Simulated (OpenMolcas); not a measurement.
# P2 (SMILES P#P): a chain of runs

Aim: a single-point energy (HF/STO-3G), then the energy (FCI/STO-3G), then the vertical excitations of P2. 

Program for the calculation: OpenMolcas 26.06.

1 further run of the same task is left out (for a known fault of the program).

**Experimental background.**

Diphosphorus, P₂: measured properties of the free molecule

All the values here are for P₂ in the gas and are taken from reference works.

Spectroscopy gives the geometry and the vibration of the molecule in its electronic ground state, X ¹Σg⁺. Ultraviolet spectroscopy puts the equilibrium P–P distance at 1.8931 Å [8]. Other compiled equilibrium distances are 1.8939 Å [5] and 1.89 Å [7], so the two more closely quoted lengths differ by 0.0008 Å. The harmonic vibrational constant ωₑ is given as 780.89 cm⁻¹ [5] and 780.8 cm⁻¹ [7]. Both are harmonic constants, to be compared with a calculated harmonic frequency; the observed fundamental lies a few cm⁻¹ lower because the bond is anharmonic.

Ionisation of the neutral molecule requires 10.53 eV [9] or 10.56 eV [7], a difference of 0.03 eV.

For dissociation into two phosphorus atoms, the energy D₀ of the ground state is 5.031 eV [5]. A second compilation gives a dissociation energy of 5.03 eV [6], and a third gives a P–P bond energy of 117 kcal/mol [4], or about 5.1 eV. D₀ is counted from the lowest vibrational level, so the well depth from a static calculation has to be reduced by the zero-point energy, about 0.05 eV, before the two are compared.

Thermochemical data give the enthalpy of formation of the gas from white phosphorus. The compiled values are 144.0 ± 2 kJ/mol at 298.15 K [3] and 143.65 ± 2.1 kJ/mol [1], which agree well within their uncertainties. An older value, 33.82 kcal/mol at 298.15 K [2], is lower by roughly 2 kJ/mol. White phosphorus is not the most stable form of the element, and a calculation that takes black phosphorus as its reference should give a larger enthalpy of formation.

Sources

[1] a printed reference work, on standard thermodynamic properties of minerals and elements
[2] a printed reference work, on heats and free energies of formation of compounds
[3] a printed reference work, on standard thermochemical values of elements and compounds
[4] a printed reference work, on lone pairs, electronegativity and diatomic bond energies
[5] a printed reference work, on spectroscopic constants of diatomic molecules
[6] a printed reference work, on electron affinities and diatomic molecule dissociation energies
[7] a printed reference work, on atomic polarizabilities and spectroscopic constants of diatomic molecules
[8] a printed reference work, on gas-phase molecular structures of inorganic molecules
[9] a printed reference work, on ionic radii, ionisation potentials and electron affinities

This is context; the session makes no direct comparison.

**1. The system as given**

The species is P2 (2 atoms), meant as a singlet with charge 0. SMILES: `P#P`. The bond length is the measured one.

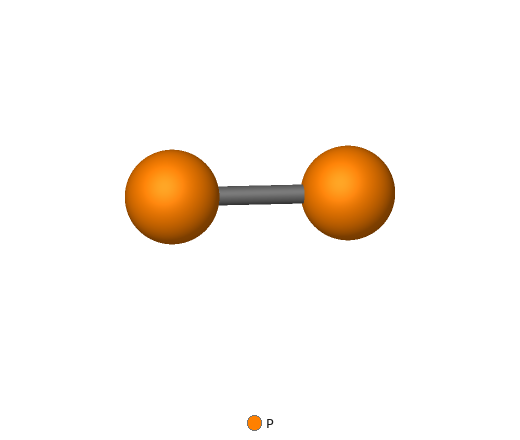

Viewed from a chosen angle; phosphorus orange.

**2. A single-point energy at HF/STO-3G (run 1)**

Contents of step1.input:

```
>>> EXPORT MOLCAS_PRINT=2

&GATEWAY
  BASLIB=$CurrDir
  COORD
  2
  angstrom
  P        0.000000       0.000000       0.000000
  P        0.000000       0.000000       1.893400
  BASIS=STO-3G
  GROUP=NoSym

&SEWARD

&SCF
  PRORBITALS=1 1
```

The basis set STO-3G is read from a file made from the Basis Set Exchange's data (not shown).

Started as:

```bash
$ export MOLCAS_MEM=1860
$ pymolcas step1.input > step1.log
```

Standard output, cut to the lines that bear on the results:

```text
--- Start Module: gateway ---
[...]
--- Stop Module: gateway /rc=_RC_ALL_IS_WELL_ ---
--- Start Module: seward ---
[...]
      Basis functions           18
--- Stop Module: seward /rc=_RC_ALL_IS_WELL_ ---
--- Start Module: scf ---
[...]
       Convergence after   7 Iterations
[...]
::    Total SCF energy                               -673.7559095742
[...]
      Total spin, S                                     0.0000000000
[...]
      Total electronic charge=   30.000000
      Total            charge=   -0.000000
[...]
      Dipole Moment (debye):
      Origin of the operator (angstrom)=    0.0000    0.0000    0.9467
                   X= -1.2193E-16               Y= -6.2207E-16               Z= -1.0480E-13           Total=  1.0480E-13
      Quadrupole Moment (debye*angstrom):
[...]
--- Stop Module: scf /rc=_RC_ALL_IS_WELL_ ---
[...]
```

Run time: 1.5 s. Hardware: 1 thread of Arm Neoverse V1, shared host; peak memory 0.37 GiB.

**3. The energy at FCI/STO-3G (run 2)**

Contents of step2.inp:

```
&GATEWAY
 BASLIB
 $CurrDir
 COORD
 2
 angstrom
 P        0.000000       0.000000       0.000000
 P        0.000000       0.000000       1.893400
 BASIS
 STO-3G
 GROUP
 NoSym

&SEWARD

&RASSCF
 FILEORB
 $CurrDir/step1.ScfOrb
 SPIN
 1
 NACTEL
 10 0 0
 INACTIVE
 10
 RAS2
 8
 CIROOT
 3 3 1
 ORBLISTING
 Nothing
 ORBAPPEAR
 Compact
 CIONLY
```

The basis set STO-3G is read from a file made from the Basis Set Exchange's data (not shown).

Started as:

```bash
$ export MOLCAS_MEM=1860
$ pymolcas step2.inp > step2.log
```

Standard output, cut to the lines that bear on the results:

```text
--- Start Module: gateway ---
[...]
--- Stop Module: gateway /rc=_RC_ALL_IS_WELL_ ---
--- Start Module: seward ---
[...]
      Basis functions           18
--- Stop Module: seward /rc=_RC_ALL_IS_WELL_ ---
--- Start Module: rasscf ---
[...]
      Number of active orbitals                  8
[...]
      Spin quantum number                      0.0
[...]
      Active orbitals                            8
[...]
      Number of CSFs                          1176
[...]
      Number of root(s) required                 3
[...]
      printout of CI-coefficients larger than  0.05 for root  1
      energy=    -673.904143
      conf/sym  11111111     Coeff  Weight
             1  22222000  -0.92095 0.84815
             5  22220ud0   0.09403 0.00884
             6  22220020   0.16031 0.02570
            12  222ud200  -0.09403 0.00884
            14  222udud0  -0.11134 0.01240
            15  222uudd0   0.06384 0.00408
[...]
      Natural orbitals and occupation numbers for root  1
      sym 1:   1.994632   1.987168   1.966751   1.861900   1.861900   0.145745   0.145745   0.036158
      Natural orbitals and occupation numbers for root  2
      sym 1:   1.992881   1.941243   1.032308   1.943557   1.855056   0.152102   1.054336   0.028518
      Natural orbitals and occupation numbers for root  3
      sym 1:   1.992881   1.941243   1.032308   1.855056   1.943557   1.054336   0.152102   0.028518
      ************************************************************************************************************************
      *                                                    Final results                                                     *
[...]
::    RASSCF root number  1 Total energy:   -673.90414315
::    RASSCF root number  2 Total energy:   -673.70954194
::    RASSCF root number  3 Total energy:   -673.70954194
[...]
      Total electronic charge=   30.000000
      Total            charge=   -0.000000
[...]
      Dipole Moment (debye):
      Origin of the operator (angstrom)=    0.0000    0.0000    0.9467
                   X=  3.8938E-15               Y= -4.7323E-15               Z=  1.0830E-13           Total=  1.0848E-13
      Quadrupole Moment (debye*angstrom):
[...]
--- Stop Module: rasscf /rc=_RC_ALL_IS_WELL_ ---
[...]
```

Wall time 1.9 s (1 thread of Arm Neoverse V1, shared host); peak memory 0.37 GiB.

The roots found:

| excited state | energy (eV) |
| --- | --- |
| 1 | 5.295 |
| 2 | 5.295 |

[end of part 1 of 2]
